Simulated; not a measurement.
**wB97X/def2-TZVP (core potential) run of ICl (iodine monochloride)**

What is the vertical ionisation energy of ICl (iodine monochloride) at wB97X/def2-TZVP (core potential)? 

The calculation is run with an electronic-structure code.

34 further runs of the same task are left out: 34 set aside as unsound or not needed.

**Experimental background.**

All values here are compiled ones from reference works and refer to the gas.

Thermochemistry gives a small positive enthalpy of formation from the elements. At 298 K it is 17.5 ± 0.1 kJ/mol [2], and another compilation has a standard value of 4.25 kcal/mol [1], about 18 kJ/mol. At 0 K the values are 19.1 ± 0.1 kJ/mol [2] and 4.574 ± 0.025 kcal/mol [3], which agree within their uncertainties. The reference state of iodine is the crystal, so a calculated formation enthalpy also needs the energy of solid iodine; the dissociation energy avoids this.

For dissociation into atoms, compiled thermochemical data give 49.6 kcal/mol at 298 K [4]. This is slightly low for that temperature, where the usual value is a little over 50 kcal/mol. Other compilations give an experimental bond energy of 50.5 kcal/mol [5] and a dissociation energy of 2.16 eV [6], about 50 kcal/mol. A static calculation without spin-orbit coupling overestimates the dissociation energy by roughly 0.35 eV, mostly because it misses the fine-structure lowering of the free iodine atom, and by a further 0.02 eV or so if zero-point energy is omitted.

Ionisation of the molecule requires 10.088 ± 0.01 eV [2].

For the bond length, a compilation based mainly on molecular spectroscopy gives 2.32 Å [7], and another gives 2.3207 Å [8].

Hyperfine structure in the microwave rotational spectrum gives a ³⁵Cl quadrupole coupling constant, eQq/h, of −82.5 MHz [10]; the same magnitude appears in a second compilation [9]. This is an older result, and later work gives about −86 MHz. For ¹²⁷I the compiled magnitude is 2944 MHz [9], also an old value, with later measurements slightly smaller.

Sources

[1] a printed reference work, on standard formation enthalpies of inorganic substances
[2] a printed reference work, on gas-phase ionization energies and ion thermochemistry of chlorine compounds
[3] a printed reference work, on enthalpies of formation of small gas molecules
[4] a printed reference work, on bond dissociation energies of gaseous molecules
[5] a printed reference work, on polar covalence and bond energies of gaseous halides
[6] a printed reference work, on electron affinities and diatomic molecule dissociation energies
[7] a printed reference work, on bond energies and bond lengths of simple molecules
[8] a printed reference work, on bond force constants and lengths of diatomic molecules
[9] a printed reference work, on nuclear quadrupole coupling in diatomic halides
[10] a printed reference work, on nuclear quadrupole coupling constants and chemical bonding

This is context; the session makes no direct comparison.

## (1) The molecule

ICl has 2 atoms, charge 0, and is taken as a singlet. As SMILES, `ClI`. Geometry: relaxed at PBE0-D4/def2-TZVP.

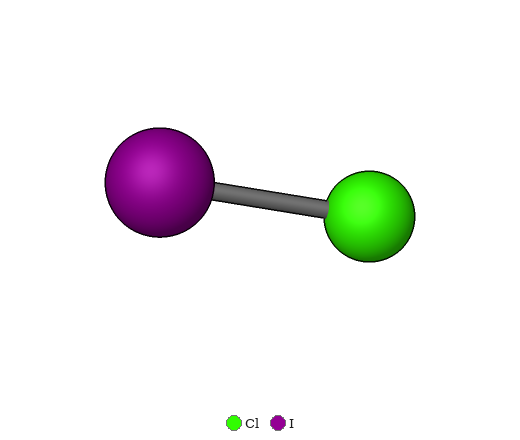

The structure, seen from a chosen angle (chlorine green, iodine purple).

## (2) A single-point energy at wB97X/def2-TZVP (core potential)

Contents of molecule.yaml:

```yaml
crystal:
  periodic: [false, false, false]
  atoms:
    - symbol: Cl
      position_ang: [-0.000000, 0.000000, -0.002580]
    - symbol: I
      position_ang: [0.000000, -0.000000, 2.309100]
basis:
  gaussian:
    orbitals: def2-TZVP
hamiltonian:
  xc: {name: wB97X}
accuracy: high
output: {orbitals: {seedname: orbitals}}
```

Launch:

```console
$ dft run molecule.yaml --threads 1 --pin off --max-ram 3480MiB --events-out events.jsonl --progress --plain --runs-dir runs
```

The log of the run:

```text
Warning: RAYON_NUM_THREADS=1 ignored (pool sized by the plan → 1); use --threads N
Functional definition: wB97X
  name "wB97X"
  parameter omega = 0.3/bohr
  parameter cx = 0.157706
  parameter cx1 = 0.726479
  parameter cx2 = 1.04760
  parameter cx3 = -5.70635
  parameter cx4 = 13.2794
  parameter css1 = -4.33879
  parameter css2 = 18.2308
  parameter css3 = -31.7430
  parameter css4 = 17.2901
  parameter cos1 = 2.37031
  parameter cos2 = -11.3995
  parameter cos3 = 6.58405
  parameter cos4 = -3.78132
  exchange = spin_sum(e_x_unif_sr(omega)*poly(b97_u_x, 1 - cx, cx1, cx2, cx3, cx4)) + cx*exact_x_sr(omega)
      + exact_x_lr(omega)
  correlation = spin_sum(e_c_pw_same_spin*poly(b97_u_same, 1, css1, css2, css3, css4))
      + integral(e_c_pw_opposite_spin*poly(b97_u_opposite, 1, cos1, cos2, cos3, cos4))
1343 factors; integrals over basis functions are off by at most 3.2e-9 eV
266 factors; integrals over basis functions are off by at most 1.8e-9 eV
mean field evaluation 1: about -20624.7443 eV, gradient 1.2e1 eV
mean field evaluation 2: about -20624.9688 eV, gradient 9.1e0 eV
mean field evaluation 4: about -20625.1045 eV, gradient 3.2e-1 eV
mean field evaluation 8: about -20625.1571 eV, gradient 1.8e-2 eV
mean field evaluation 16: about -20625.1571 eV, gradient 5.2e-6 eV
mean field -20625.15706817 eV, -757.9605420217 hartree, gradient 3.9e-8 eV, S^2 0.000000; 0 other end points of the search recorded, 0 dependent functions left out
reference -20625.15706627 eV, -757.9605419520 hartree; 21, 21 occupied and 66, 66 virtual orbitals, 1343 factors
Total energy: -20625.15706627 eV, -757.9605419520 hartree
```

Wall time 14 s (1 thread of Arm Neoverse V2, shared host); peak memory 0.34 GiB.

## (3) The doublet cation

Contents of molecule.yaml:

```yaml
basis:
  gaussian:
    orbitals: def2-TZVP
crystal:
  periodic: [false, false, false]
  atoms:
    - {symbol: Cl, position_ang: [-0.000000, 0.000000, -0.002580]}
    - {symbol: I, position_ang: [0.000000, -0.000000, 2.309100]}
total_charge: 1
magnetization:
  spin_polarized: true
  initial_magnetization: 1
hamiltonian:
  xc: {name: wB97X}
accuracy: high
output:
  orbitals: {seedname: orbitals}
```

Launch:

```console
$ dft run molecule.yaml --threads 1 --pin off --max-ram 3480MiB --events-out events.jsonl --progress --plain --runs-dir runs
```

The log of the run:

```text
Warning: RAYON_NUM_THREADS=1 ignored (pool sized by the plan → 1); use --threads N
[... 17 set-up lines as earlier in the session ...]
      + exact_x_lr(omega)
[... 1 set-up line as earlier in the session ...]
      + integral(e_c_pw_opposite_spin*poly(b97_u_opposite, 1, cos1, cos2, cos3, cos4))
1343 factors; integrals over basis functions are off by at most 3.2e-9 eV
266 factors; integrals over basis functions are off by at most 1.8e-9 eV
mean field evaluation 1: about -20612.8650 eV, gradient 1.9e1 eV
mean field evaluation 2: about -20612.2209 eV, gradient 2.4e1 eV
mean field evaluation 4: about -20614.8210 eV, gradient 5.7e-1 eV
mean field evaluation 8: about -20614.8791 eV, gradient 1.1e-1 eV
mean field evaluation 16: about -20614.8794 eV, gradient 8.3e-4 eV
mean field evaluation 32: about -20614.8794 eV, gradient 4.7e-8 eV
mean field -20614.87940057 eV, -757.5828447038 hartree, gradient 4.7e-8 eV, S^2 0.754703; 0 other end points of the search recorded, 0 dependent functions left out
reference -20614.87939859 eV, -757.5828446312 hartree; 21, 20 occupied and 66, 67 virtual orbitals, 1343 factors
Total energy: -20614.87939859 eV, -757.5828446312 hartree
```

It took 32 s on 1 thread of Arm Neoverse V2, shared host; peak memory 0.55 GiB.

## (4) Summary of results

Level: wB97X/def2-TZVP (core potential).

| quantity | value |
| --- | --- |
| singlet ICl: total energy | -757.96054 Eh |
| singlet ICl: HOMO energy | -10.06 eV |
| singlet ICl: LUMO energy | -1.23 eV |
| singlet ICl: HOMO–LUMO gap | 8.82 eV |
| doublet cation: total energy | -757.58284 Eh |
| doublet cation: HOMO energy (highest over α and β) | -17.00 eV |
| doublet cation: LUMO energy (lowest over α and β) | -10.61 eV |
| doublet cation: ⟨S²⟩ | 0.755 |
| vertical ionisation energy (to the doublet cation) | 10.278 eV |

**Reading.** The vertical ionisation energy comes to 10.28 eV (992 kJ/mol). The negative HOMO energy of the first species, 10.06 eV, lies 0.22 eV below that difference.
